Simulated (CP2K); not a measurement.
**AM1 run of GeH3Cl (chlorogermane)**

Aim: the energy change on altering one bond length of GeH3Cl (chlorogermane) at AM1, from 2 runs. 

The results are computed with CP2K 2026.2.

**Experimental background.**

The values here refer to the free GeH₃Cl molecule, a symmetric top of C₃ᵥ symmetry, and all are compiled values from reference works. The Ge–Cl bond length is 2.150 Å, from infrared and microwave spectroscopy of the gas [3]. The total electric dipole moment in the gas phase is 2.13 ± 0.02 D [2].

Vibrational spectroscopy of the gas gives all six fundamentals, three of species a₁ and three doubly degenerate ones of species e. The Ge–H stretches lie at 2121 cm⁻¹ (ν₁, a₁) and 2129.1 cm⁻¹ (ν₄, e) [1]. The GeH₃ deformations follow at 848 cm⁻¹ (ν₂, a₁) and 874.7 cm⁻¹ (ν₅, e), and the GeH₃ rock at 603.9 cm⁻¹ (ν₆, e) [1]. The lowest fundamental, mainly the Ge–Cl stretch, is at 423 cm⁻¹ (ν₃, a₁) [1]. The two Ge–H stretches are thus only about 8 cm⁻¹ apart, with the degenerate one higher, while the two deformations differ by about 27 cm⁻¹ in the same order.

These are observed fundamentals, and anharmonicity places the two Ge–H stretches some tens of cm⁻¹ below the corresponding harmonic frequencies, with much smaller effects expected for the Ge–Cl stretch. The compiled values suit a general check of a calculation better than a fine test.

Sources

[1] a printed reference work, on vibrational frequencies of small polyatomic molecules
[2] a printed reference work, on gas-phase electric dipole moments of inorganic molecules
[3] a printed reference work, on gas-phase molecular structures, bond lengths and angles

This is context; the session makes no direct comparison.

### Step 1. The structure to begin with

GeH3Cl has 5 atoms, charge 0, and is taken as a singlet. SMILES: `[Cl][GeH3]`. The coordinates come from a PBE0-D4/def2-TZVP relaxation.

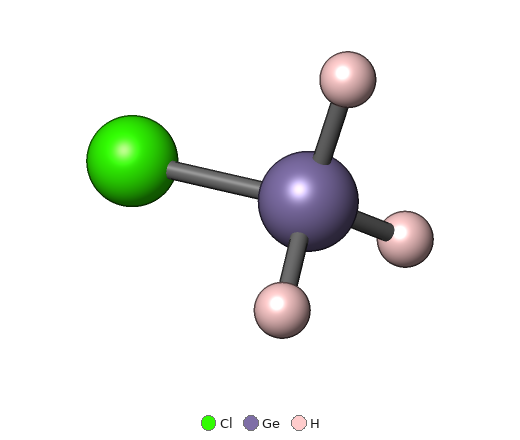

The structure, seen from a chosen angle (chlorine green, germanium purple, hydrogen pink).

### Step 2. The energy at AM1

The input, calc.inp:

```
&GLOBAL
   PROJECT_NAME calc
   RUN_TYPE ENERGY
   PRINT_LEVEL MEDIUM
&END GLOBAL

&FORCE_EVAL
   METHOD QUICKSTEP
   &DFT
      CHARGE 0
      MULTIPLICITY 1
      &QS
         METHOD AM1
         EPS_DEFAULT 1.0E-10
         &SE
            &COULOMB
               CUTOFF [angstrom] 50
               RC_RANGE [angstrom] 0
            &END COULOMB
            &EXCHANGE
               CUTOFF [angstrom] 50
               RC_RANGE [angstrom] 0
            &END EXCHANGE
         &END SE
      &END QS
      &POISSON
         PERIODIC NONE
         POISSON_SOLVER ANALYTIC
      &END POISSON
      &SCF
         SCF_GUESS ATOMIC
         EPS_SCF 1.0E-07
         MAX_SCF 80
         &DIAGONALIZATION
            ALGORITHM STANDARD
         &END DIAGONALIZATION
         &MIXING
            METHOD DIRECT_P_MIXING
            ALPHA 0.4
         &END MIXING
      &END SCF
      &PRINT
         &MOMENTS
            PERIODIC F
            REFERENCE COM
            MAX_MOMENT 1
         &END MOMENTS
         &MO ON
            ENERGIES T
            OCCUPATION_NUMBERS T
            NDIGITS 6
            &EACH
               QS_SCF 0
            &END EACH
            ADD_LAST NUMERIC
         &END MO
         &HIRSHFELD OFF
         &END HIRSHFELD
      &END PRINT
   &END DFT
   &SUBSYS
      &CELL
         ABC [angstrom] 14.9 14.3 14.4
         PERIODIC NONE
      &END CELL
      &COORD
         Cl     6.019850     7.470300     8.082000
         Ge     8.057450     7.481500     7.380100
         H      8.056050     8.151600     6.002600
         H      8.514650     6.021700     7.300100
         H      8.880150     8.278300     8.397400
      &END COORD
   &END SUBSYS
&END FORCE_EVAL
```

On the command line:

```
$ OMP_NUM_THREADS=1 cp2k.psmp -i calc.inp > calc.out 2>&1
```

Output:

```text
CP2K| version string:                                       CP2K version 2026.2
[...]
 GLOBAL| Method name                                                        CP2K
[...]
 GLOBAL| Run type                                                         ENERGY
[...]
                             - Atoms:                                          5
[...]
                             - Spherical basis functions:                     11
[...]
 Number of electrons:                                                         14
[...]
     1 P_Mix/Diag. 0.40E+00    0.0     0.81246920       -16.5600483473 -1.66E+01
[...]
    20 DIIS/Diag.  0.51E-07    0.0     0.00000003       -18.2911815479 -6.04E-14
  *** SCF run converged in    20 steps ***
  Core-core repulsion energy [eV]:                            369.10649168824722
  Core Hamiltonian energy [eV]:                              -794.37157839863573
  Two-electron integral energy [eV]:                         -144.92655116069810
  Electronic energy [eV]:                                    -866.83485397898482
  Total energy [eV]:                                         -497.72836229073766
  Atomic reference energy [eV]:                               497.01247444444374
  Heat of formation [kcal/mol]:                               -16.50876722972285
[...]
 SE_DIPOLE| Moment [Debye]         -2.39587685      -0.01317821       0.82537296
 SE_DIPOLE| Derivative [a.u.]       0.00000000       0.00000000       0.00000000
 ENERGY| Total FORCE_EVAL ( QS ) energy [hartree]            -18.291181547932016
[...]
```

Run time: 0.22 s. Hardware: 1 thread of Arm Neoverse V2, shared host.

### Step 3. The distorted shape

The input, calc.inp:

```
&GLOBAL
  PROJECT calc
  RUN_TYPE ENERGY
  PRINT_LEVEL MEDIUM
&END
&FORCE_EVAL
  METHOD Quickstep
  &DFT
    &QS
      METHOD AM1
      EPS_DEFAULT 1.0E-10
      &SE
        &COULOMB
          CUTOFF [angstrom] 50
          RC_RANGE [angstrom] 0
        &END
        &EXCHANGE
          CUTOFF [angstrom] 50
          RC_RANGE [angstrom] 0
        &END
      &END
    &END
    &POISSON
      PERIODIC NONE
      POISSON_SOLVER ANALYTIC
    &END
    &SCF
      SCF_GUESS ATOMIC
      EPS_SCF 1.0E-07
      MAX_SCF 80
      &DIAGONALIZATION
        ALGORITHM STANDARD
      &END
      &MIXING
        METHOD DIRECT_P_MIXING
        ALPHA 0.4
      &END
    &END
    &PRINT
      &MOMENTS
        PERIODIC F
        REFERENCE COM
        MAX_MOMENT 1
      &END
      &MO ON
        ENERGIES T
        OCCUPATION_NUMBERS T
        NDIGITS 6
        &EACH
          QS_SCF 0
        &END
        ADD_LAST NUMERIC
      &END
      &HIRSHFELD OFF
      &END
    &END
  &END
  &SUBSYS
    &CELL
      ABC 15.8 15.2 15.6
      PERIODIC NONE
    &END
    &COORD
      Cl     5.976234     7.442224     8.071624
      Ge     8.013834     7.453424     7.369724
      H      8.012434     8.123523     5.992224
      H      8.471034     5.993624     7.289724
      H      9.823767     9.206376     9.607775
    &END
  &END
&END
```

On the command line:

```
$ OMP_NUM_THREADS=1 cp2k.psmp calc.inp > calc.out
```

Output:

```text
CP2K| version string:                                       CP2K version 2026.2
[...]
 GLOBAL| Method name                                                        CP2K
[...]
 GLOBAL| Run type                                                         ENERGY
[...]
 GENERATE| WARNING:: No connections detected for Hydrogen - Atom Nr:         5 !
 GENERATE|  Preliminary Number of Bonds generated:                             0
 GENERATE|  Achieved consistency in connectivity generation.
[...]
                             - Atoms:                                          5
[...]
                             - Spherical basis functions:                     11
[...]
 Number of electrons:                                                         14
[...]
     1 P_Mix/Diag. 0.40E+00    0.0     0.77189429       -16.6190018478 -1.66E+01
[...]
    22 DIIS/Diag.  0.39E-07    0.0     0.00000010       -18.1184628238 -4.26E-14
  *** SCF run converged in    22 steps ***
  Core-core repulsion energy [eV]:                            340.75383675480020
  Core Hamiltonian energy [eV]:                              -792.87760769734996
  Two-electron integral energy [eV]:                          -81.80935169346664
  Electronic energy [eV]:                                    -833.78228354408338
  Total energy [eV]:                                         -493.02844678928318
  Atomic reference energy [eV]:                               497.01247444444374
  Heat of formation [kcal/mol]:                                91.87386758458827
[...]
 SE_DIPOLE| Moment [Debye]         -2.96179936      -0.65669457      -0.03108258
 SE_DIPOLE| Derivative [a.u.]       0.00000000       0.00000000       0.00000000
 ENERGY| Total FORCE_EVAL ( QS ) energy [hartree]            -18.118462823804279
[...]
```

Run time: 0.22 s. Hardware: 1 thread of Arm Neoverse V2, shared host.

### Step 4. What came out

Level: AM1.

| quantity | value |
| --- | --- |
| first shape: total energy | -18.29118 Eh |
| first shape: dipole moment | 2.53 D |
| first shape: HOMO energy | -11.31 eV |
| first shape: heat of formation | -16.5 kcal/mol |
| distorted shape: total energy | -18.11846 Eh |
| distorted shape: dipole moment | 3.03 D |
| distorted shape: HOMO energy | -8.20 eV |
| distorted shape: heat of formation | 91.9 kcal/mol |
| energy change with the Ge2–H5 bond stretched from 1.532 to 3.370 Å | 4.700 eV |

What this shows: One bond (distorted shape) is far stretched, which a spin-restricted single reference describes badly. With the Ge2–H5 bond stretched from 1.532 to 3.370 Å the energy rises by 4.70 eV (453 kJ/mol). The first shape isn't relaxed at this level, so the change isn't measured from a minimum. A restricted reference can't describe the breaking bond well at this length.
